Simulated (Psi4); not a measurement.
**B3LYP/def2-TZVP (sweep point 3) run of BCl3 (boron trichloride)**

What is the vertical singlet–triplet gap of BCl3 (boron trichloride) at B3LYP/def2-TZVP (sweep point 3)? 

Program for the calculation: Psi4 1.11.

4 further runs of the same task are left out: 4 set aside as unsound or not needed.

**What is known from experiment.**

Boron trichloride is a planar, trigonal molecule (D₃h) in which three equal B–Cl σ bonds are supplemented by π donation from chlorine into the otherwise empty boron p orbital.

The bond length from gas electron diffraction is 1.742 Å [6]. An older compiled value, 1.72 ± 0.01 Å [5], is short against the modern distance of about 1.74 Å, and the diffraction value is to be preferred. Being averaged over vibration, the latter exceeds the equilibrium distance by some thousandths of an ångström, which matters at the precision quoted.

The π system and the chlorine lone pairs appear in compiled ultraviolet photoelectron data for the gas. The first ionisation, from the in-plane lone-pair orbital 1a₂′, has an adiabatic energy of 11.64 ± 0.02 eV and a vertical energy of 11.73 ± 0.01 eV [4]. For the band assigned to 1e″, the out-of-plane lone pairs, the corresponding energies are 12.19 ± 0.04 and 12.39 ± 0.02 eV [4]; this assignment is disputed, and another study gives the band to the in-plane orbital 3e′. The π-bonding orbital 1a₂″ follows at 14.22 ± 0.02 eV adiabatic and 14.42 ± 0.01 eV vertical [4]. The vertical energies are the ones to set beside a calculation that keeps the cation at the neutral geometry; the adiabatic ones call for a relaxed cation.

The strength of the bonds is reflected in the enthalpy of formation of the gas from the elements, compiled as −96.5 kcal/mol at 298 K [1, 2]. The value of −403.76 kJ/mol in another reference work [3] is the same figure in other units, so the three entries are best counted as one.

Sources

[1] a printed reference work, on thermochemical data for barium, beryllium, bismuth, boron compounds
[2] a printed reference work, on standard thermodynamic properties of inorganic and organic compounds
[3] a printed reference work, on standard thermodynamic data of inorganic and organic substances
[4] a printed reference work, on ultraviolet photoelectron ionization energies of small molecules
[5] a printed reference work, on bond lengths and angles of inorganic molecules
[6] a printed reference work, on gas-phase structures of small inorganic molecules

The runs below aren't set against these values.

## (1) The structure to begin with

BCl3: 4 atoms, total charge 0, spin state singlet. As SMILES, `ClB(Cl)Cl`. The shape is that of a GFN2-xTB optimisation.

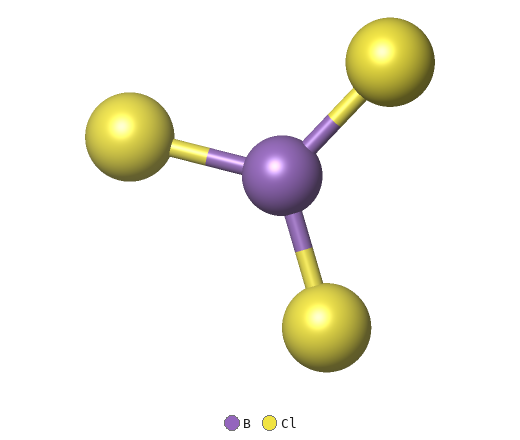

The structure, seen from a chosen angle (boron purple, chlorine yellow).

## (2) A single-point energy at B3LYP/def2-TZVP (sweep point 3)

job.inp

```
memory 1.6 GB

molecule molecule1 {
  0 1
  B      0.000530     0.000400     0.004030
  Cl     1.722160    -0.027500     0.011870
  Cl    -0.837250     1.505610    -0.018540
  Cl    -0.885440    -1.478510     0.002640
  symmetry c1
}

set basis def2-TZVP
set puream true
set scf_type pk
set dft_radial_points 35
set dft_spherical_points 110

energy("b3lyp")
```

The run is started by

```
$ psi4 -n 1 job.inp job.out
```

job.out, cut to the lines that bear on the results:

```text
[...]
  Running in c1 symmetry.
[...]
  Nuclear repulsion =  232.068676989029029
[...]
  Multiplicity = 1
[...]
  Nalpha       = 28
  Nbeta        = 28
[...]
    Number of basis functions: 142
[...]
   @RKS iter   1: -1405.57831136188679    7.02219e-02   3.78691e-03 DIIS/ADIIS
[...]
   @RKS iter   7: -1405.66967271931594   -4.77846e-08   3.84220e-07 DIIS
[...]
    Orbital Energies [Eh]
    ---------------------
    Doubly Occupied:
       1A   -101.547240     2A   -101.547219     3A   -101.547027
       4A     -9.481038     5A     -9.480986     6A     -9.480778
       7A     -7.239845     8A     -7.239789     9A     -7.239599
      10A     -7.235686    11A     -7.235659    12A     -7.235435
      13A     -7.233733    14A     -7.233679    15A     -7.233463
      16A     -6.888952    17A     -0.903070    18A     -0.852175
      19A     -0.851886    20A     -0.534564    21A     -0.463757
      22A     -0.463644    23A     -0.418133    24A     -0.356799
      25A     -0.356766    26A     -0.351505    27A     -0.351332
      28A     -0.321991
[...]
  @RKS Final Energy: -1405.66967271931594
   => Energetics <=
    Nuclear Repulsion Energy =            232.0686769890290293
    One-Electron Energy =               -2401.8930404077364074
    Two-Electron Energy =                 835.7947307665480139
    DFT Exchange-Correlation Energy =     -71.6400400671563773
    Empirical Dispersion Energy =           0.0000000000000000
    VV10 Nonlocal Energy =                  0.0000000000000000
    Total Energy =                      -1405.6696727193157130
[...]
 Multipole Moments:
 ------------------------------------------------------------------------------------
     Multipole            Electronic (a.u.)      Nuclear  (a.u.)        Total (a.u.)
 ------------------------------------------------------------------------------------
 L = 1.  Multiply by 2.5417464519 to convert [e a0] to [Debye]
 Dipole X            :          0.0035652           -0.0004256            0.0031396
 Dipole Y            :          0.0024173           -0.0003212            0.0020961
 Dipole Z            :          0.0054386           -0.0032361            0.0022026
 Magnitude           :                                                    0.0043706
[...]
```

Wall time 6.6 s (1 thread of Intel Xeon 6975P-C (Granite Rapids), shared host); peak memory 1 GiB.

## (3) The triplet at the same level

job.dat

```
memory 1.6 GB

molecule molecule1 {
  0 3
  B      0.000530     0.000400     0.004030
  Cl     1.722160    -0.027500     0.011870
  Cl    -0.837250     1.505610    -0.018540
  Cl    -0.885440    -1.478510     0.002640
  symmetry c1
}

set {
  basis                def2-TZVP
  reference            uks
  puream               true
  scf_type             pk
  dft_radial_points    35
  dft_spherical_points 110
  maxiter              150
}

energy('b3lyp')
```

The run is started by

```
$ psi4 -i job.dat -o job.out -n 1
```

job.out, cut to the lines that bear on the results:

```text
[...]
  Running in c1 symmetry.
[...]
  Nuclear repulsion =  232.068676989029029
[...]
  Multiplicity = 3
[...]
  Nalpha       = 29
  Nbeta        = 27
[...]
    Number of basis functions: 142
[...]
   @UKS iter   1: -1405.32476403199053    3.23769e-01   4.19373e-03 ADIIS/DIIS
[...]
   @UKS iter   9: -1405.46834913070848   -1.43600e-08   8.23152e-07 DIIS
[...]
   @S^2 Observed:                2.007377219E+00
[...]
    Orbital Energies [Eh]
    ---------------------
    Alpha Occupied:
       1A   -101.569514     2A   -101.569510     3A   -101.569408
       4A     -9.500392     5A     -9.500385     6A     -9.500317
       7A     -7.260884     8A     -7.260874     9A     -7.260804
      10A     -7.256914    11A     -7.256905    12A     -7.256842
      13A     -7.252646    14A     -7.252623    15A     -7.252549
      16A     -6.799626    17A     -0.910801    18A     -0.865576
      19A     -0.865482    20A     -0.536996    21A     -0.466280
      22A     -0.466253    23A     -0.423093    24A     -0.380540
      25A     -0.380418    26A     -0.362092    27A     -0.362072
      28A     -0.355135    29A     -0.122512
    Alpha Virtual:
[...]
  @UKS Final Energy: -1405.46834913070848
   => Energetics <=
    Nuclear Repulsion Energy =            232.0686769890290293
    One-Electron Energy =               -2401.3130314704922057
    Two-Electron Energy =                 835.3949998873816867
    DFT Exchange-Correlation Energy =     -71.6189945366270848
    Empirical Dispersion Energy =           0.0000000000000000
    VV10 Nonlocal Energy =                  0.0000000000000000
    Total Energy =                      -1405.4683491307084751
[...]
 Multipole Moments:
 ------------------------------------------------------------------------------------
     Multipole            Electronic (a.u.)      Nuclear  (a.u.)        Total (a.u.)
 ------------------------------------------------------------------------------------
 L = 1.  Multiply by 2.5417464519 to convert [e a0] to [Debye]
 Dipole X            :          0.0009711           -0.0004256            0.0005455
 Dipole Y            :         -0.0004203           -0.0003212           -0.0007415
 Dipole Z            :         -0.0021976           -0.0032361           -0.0054337
 Magnitude           :                                                    0.0055111
[...]
```

It took 8.7 s on 1 thread of Intel Xeon 6975P-C (Granite Rapids), shared host; peak memory 1 GiB.

## (4) What came out

Level: B3LYP/def2-TZVP (sweep point 3).

| quantity | value |
| --- | --- |
| singlet: total energy | -1405.66967 Eh |
| singlet: dipole moment | 0.01 D |
| singlet: HOMO energy | -8.76 eV |
| singlet: LUMO energy | -1.78 eV |
| singlet: HOMO–LUMO gap | 6.98 eV |
| triplet: total energy | -1405.46835 Eh |
| triplet: dipole moment | 0.01 D |
| triplet: HOMO energy (highest over α and β) | -3.33 eV |
| triplet: ⟨S²⟩ | 2.007 |
| vertical energy of the triplet above the singlet | 5.478 eV |

In words: At this shape the triplet lies 5.48 eV (529 kJ/mol) above the singlet.
